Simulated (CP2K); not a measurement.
**CuF (fluorocopper): Pade/SZV-MOLOPT-SR-GTH (core potential)**

What is the energy change on altering one bond length of CuF (fluorocopper) at Pade/SZV-MOLOPT-SR-GTH (core potential)? 

The results are computed with CP2K 2026.2.

17 further runs of the same task are left out: 16 that didn't finish, 1 set aside as unsound or not needed.

**Experimental background.**

The values describe the isolated diatomic molecule, in its X ¹Σ⁺ ground state, and all come from reference works.

The equilibrium bond length is given as 1.745 Å [2] and 1.743 Å [3], both from spectroscopy. A third compilation has 1.749 Å [4], an old value that later measurements have replaced with one near 1.745 Å. The first two are equilibrium distances, so they can be set directly beside the minimum of a computed potential curve, to within a few thousandths of an ångström.

The harmonic stretching frequency is 621.55 cm⁻¹ in one compilation [2] and 622.65 cm⁻¹ for ⁶³Cu¹⁹F in another [3]. Both compare with a computed harmonic frequency, without an anharmonic correction; agreement closer than one or two cm⁻¹ carries no weight.

The bond energy is the least settled quantity. One source gives an experimental value of 103 kcal/mol [5], another 88 ± 10 kcal/mol [4]. The lower figure is old, and later measurements are higher, so 103 kcal/mol is the better reference, though only for a coarse check.

The first ionization energy is 10.15 ± 0.02 eV, from work of 1980 [1]. It is best compared with the difference in total energy between the cation and the neutral molecule, not with an orbital energy.

Sources

[1] a printed reference work, on gas-phase ionization energies and ion formation enthalpies
[2] a printed reference work, on spectroscopic constants of ground-state diatomic molecules
[3] a printed reference work, on spectroscopic constants of diatomic molecules
[4] a printed reference work, on bonding in diatomic transition metal molecules
[5] a printed reference work, on polar covalence and bond energies of gaseous halides

The runs below aren't set against these values.

### 1 The system as given

The species is CuF (2 atoms), meant as a singlet with charge 0. SMILES: `[F][Cu]`. The coordinates come from a PBE0-D4/def2-TZVP relaxation.

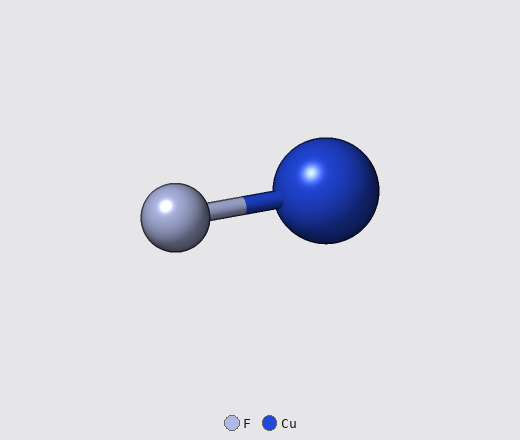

The structure, seen from a chosen angle (fluorine light blue, copper blue).

### 2 A single-point energy at Pade/SZV-MOLOPT-SR-GTH (core potential)

molecule.xyz reads:

```xyz
2

F      0.751010    -0.268940     0.377080
Cu    -0.751010     0.268940    -0.377080
```

calc.inp reads:

```
&GLOBAL
  PROJECT calc
  RUN_TYPE ENERGY
  PRINT_LEVEL MEDIUM
&END GLOBAL

&FORCE_EVAL
  METHOD QS
  &DFT
    BASIS_SET_FILE_NAME BASIS_MOLOPT
    POTENTIAL_FILE_NAME GTH_POTENTIALS
    &QS
      METHOD GPW
      EPS_DEFAULT 1.0E-10
    &END QS
    &MGRID
      CUTOFF 400
      REL_CUTOFF 50
      NGRIDS 4
    &END MGRID
    &POISSON
      PERIODIC NONE
      POISSON_SOLVER MULTIPOLE
    &END POISSON
    &SCF
      SCF_GUESS ATOMIC
      EPS_SCF 1.0E-06
      MAX_SCF 80
      ADDED_MOS 5
      &DIAGONALIZATION
        ALGORITHM STANDARD
      &END DIAGONALIZATION
      &MIXING
        METHOD PULAY_MIXING
        ALPHA 0.2
        NBUFFER 8
      &END MIXING
    &END SCF
    ! exchange and correlation
    &XC
      &XC_FUNCTIONAL PADE
      &END XC_FUNCTIONAL
    &END XC
    ! extra output
    &PRINT
      &MOMENTS
        PERIODIC F
        REFERENCE COM
        MAX_MOMENT 1
      &END MOMENTS
      &MO ON
        ENERGIES T
        OCCUPATION_NUMBERS T
        NDIGITS 6
        &EACH
          QS_SCF 0
        &END EACH
        ADD_LAST NUMERIC
      &END MO
      &HIRSHFELD OFF
      &END HIRSHFELD
    &END PRINT
  &END DFT
  &SUBSYS
    ! vacuum box
    &CELL
      ABC 8.5 7.5 7.8
      PERIODIC NONE
    &END CELL
    &TOPOLOGY
      COORD_FILE_NAME molecule.xyz
      COORD_FILE_FORMAT XYZ
      &CENTER_COORDINATES
      &END CENTER_COORDINATES
    &END TOPOLOGY
    &KIND F
      BASIS_SET SZV-MOLOPT-SR-GTH-q7
      POTENTIAL GTH-PADE-q7
    &END KIND
    &KIND Cu
      BASIS_SET SZV-MOLOPT-SR-GTH-q11
      POTENTIAL GTH-PADE-q11
    &END KIND
  &END SUBSYS
&END FORCE_EVAL
```

Launch:

```
$ OMP_NUM_THREADS=1 cp2k.psmp -i calc.inp -o calc.out
```

Output:

```text
CP2K| version string:                                       CP2K version 2026.2
[...]
 GLOBAL| Method name                                                        CP2K
[...]
 GLOBAL| Run type                                                         ENERGY
[...]
 *** WARNING in qs_environment.F:2210 :: More added MOs requested than     ***
 *** available. The full set of unoccupied MOs will be used. Use           ***
 *** 'ADDED_MOS -1' to always use all available MOs and to get rid of this ***
[...]
 DFT| Spin restricted Kohn-Sham (RKS) calculation                            RKS
 DFT| Multiplicity                                                             1
[...]
 DFT| Charge                                                                   0
[...]
 FUNCTIONAL| PADE:
 QS| Method:                                                                 GPW
[...]
 QS| Density cutoff [a.u.]:                                                200.0
[...]
 QS| Relative density cutoff [a.u.]:                                        25.0
[...]
                             - Atoms:                                          2
[...]
                             - Spherical basis functions:                     13
[...]
 Number of electrons:                                                         18
[...]
     1 NoMix/Diag. 0.20E+00    0.2     0.56337109       -72.0562290613 -7.21E+01
[...]
    15 Pulay/Diag. 0.20E+00    0.2     0.00000062       -72.1420104604  7.21E-06
  *** SCF run converged in    15 steps ***
[...]
  Overlap energy of the core charge distribution:               0.00000013834141
  Self energy of the core charge distribution:               -127.65716944537594
  Core Hamiltonian energy:                                     39.97517538424798
  Hartree energy:                                              27.63228264804332
  Exchange-correlation energy:                                -12.09229918567222
  Total energy:                                               -72.14201046041545
[...]
                     Mulliken Population Analysis
 #  Atom  Element  Kind  Atomic population                           Net charge
       1     F        1          7.407245                             -0.407245
       2     Cu       2         10.592755                              0.407245
 # Total charge                             18.000000                 -0.000000
[...]
  Dipole moment [Debye]
    X= -0.3108752E+01 Y=  0.1123528E+01 Z= -0.1569514E+01  Total=      3.6592391
 ENERGY| Total FORCE_EVAL ( QS ) energy [hartree]            -72.142010460415449
[...]
```

It took 4.5 s on 1 thread of Arm Neoverse V1, shared host; peak memory 0.72 GiB.

### 3 The distorted shape at the same level

molecule.xyz reads:

```xyz
2

F      1.501988    -0.537869     0.754144
Cu    -0.751010     0.268940    -0.377080
```

qs.inp reads:

```
&GLOBAL
    PROJECT qs
    RUN_TYPE ENERGY
    PRINT_LEVEL MEDIUM
&END GLOBAL

&FORCE_EVAL
    METHOD QS
    &DFT
        BASIS_SET_FILE_NAME BASIS_MOLOPT
        POTENTIAL_FILE_NAME GTH_POTENTIALS
        CHARGE 0
        MULTIPLICITY 1
        &QS
            METHOD GPW
            EPS_DEFAULT 1.0E-10
        &END QS
        &MGRID
            CUTOFF 400
            REL_CUTOFF 50
            NGRIDS 4
        &END MGRID
        &POISSON
            PERIODIC NONE
            POISSON_SOLVER MULTIPOLE
        &END POISSON
        &SCF
            SCF_GUESS ATOMIC
            EPS_SCF 1.0E-06
            MAX_SCF 50
            &OT ON
                MINIMIZER CG
                PRECONDITIONER FULL_ALL
            &END OT
            &OUTER_SCF
                EPS_SCF 1.0E-06
                MAX_SCF 5
            &END OUTER_SCF
        &END SCF
        &XC
            &XC_FUNCTIONAL PADE
            &END XC_FUNCTIONAL
        &END XC
        &PRINT
            &MOMENTS
                PERIODIC F
                REFERENCE COM
                MAX_MOMENT 1
            &END MOMENTS
            &MO_CUBES
                NLUMO 1
                NHOMO -1
                WRITE_CUBE F
            &END MO_CUBES
            &HIRSHFELD OFF
            &END HIRSHFELD
        &END PRINT
    &END DFT
    &SUBSYS
        &CELL
            ABC [angstrom] 9.3 7.8 8.1
            PERIODIC NONE
        &END CELL
        &TOPOLOGY
            COORD_FILE_NAME molecule.xyz
            COORD_FILE_FORMAT XYZ
            &CENTER_COORDINATES
            &END CENTER_COORDINATES
        &END TOPOLOGY
        &KIND F
            BASIS_SET SZV-MOLOPT-SR-GTH-q7
            POTENTIAL GTH-PADE-q7
        &END KIND
        &KIND Cu
            BASIS_SET SZV-MOLOPT-SR-GTH-q11
            POTENTIAL GTH-PADE-q11
        &END KIND
    &END SUBSYS
&END FORCE_EVAL
```

Launch:

```
$ OMP_NUM_THREADS=1 cp2k.psmp -i qs.inp > qs.out 2>&1
```

Output:

```text
CP2K| version string:                                       CP2K version 2026.2
[...]
 GLOBAL| Method name                                                        CP2K
[...]
 GLOBAL| Run type                                                         ENERGY
[...]
 DFT| Spin restricted Kohn-Sham (RKS) calculation                            RKS
 DFT| Multiplicity                                                             1
[...]
 DFT| Charge                                                                   0
[...]
 FUNCTIONAL| PADE:
 QS| Method:                                                                 GPW
[...]
 QS| Density cutoff [a.u.]:                                                200.0
[...]
 QS| Relative density cutoff [a.u.]:                                        25.0
[...]
                             - Atoms:                                          2
[...]
                             - Spherical basis functions:                     13
[...]
 Number of electrons:                                                         18
[...]
     1 OT CG       0.15E+00    0.2     0.21019434       -71.7799832063 -7.18E+01
[...]
    32 OT CG       0.65E-01    0.2     0.00000069       -72.0541595392 -5.33E-12
  *** SCF run converged in    32 steps ***
[...]
  Overlap energy of the core charge distribution:               0.00000000000000
  Self energy of the core charge distribution:               -127.65716944537594
  Core Hamiltonian energy:                                     40.21206996623514
  Hartree energy:                                              27.49808288614503
  Exchange-correlation energy:                                -12.10714294625000
  Total energy:                                               -72.05415953924577
[...]
                     Mulliken Population Analysis
 #  Atom  Element  Kind  Atomic population                           Net charge
       1     F        1          7.360943                             -0.360943
       2     Cu       2         10.639057                              0.360943
 # Total charge                             18.000000                 -0.000000
[...]
  Dipole moment [Debye]
    X= -0.4370441E+01 Y=  0.1580640E+01 Z= -0.2210910E+01  Total=      5.1465814
[...]
 HOMO - LUMO gap [eV] :    0.238126
 ENERGY| Total FORCE_EVAL ( QS ) energy [hartree]            -72.054159539245774
[...]
```

Run time: 12 s. Hardware: 1 thread of Arm Neoverse V1, shared host; peak memory 0.5 GiB.

### 4 Summary of results

At Pade/SZV-MOLOPT-SR-GTH (core potential):

```
                                                          quantity         value
                                         first shape: total energy  -72.14201 Eh
                                        first shape: dipole moment        3.66 D
                                          first shape: HOMO energy      -6.08 eV
                                          first shape: LUMO energy      -4.17 eV
                                        first shape: HOMO–LUMO gap       1.91 eV
                                     distorted shape: total energy  -72.05416 Eh
                                    distorted shape: dipole moment        5.15 D
                                      distorted shape: HOMO energy      -5.29 eV
                                      distorted shape: LUMO energy      -5.05 eV
                                    distorted shape: HOMO–LUMO gap       0.24 eV
energy change with the F1–Cu2 bond stretched from 1.765 to 2.647 Å      2.391 eV
```

With the F1–Cu2 bond stretched from 1.765 to 2.647 Å the energy rises by 2.39 eV (55 kcal/mol). The first shape isn't relaxed at this level, so the change isn't measured from a minimum. A restricted reference can't describe the breaking bond well at this length. The minimal basis adds a large error of its own.
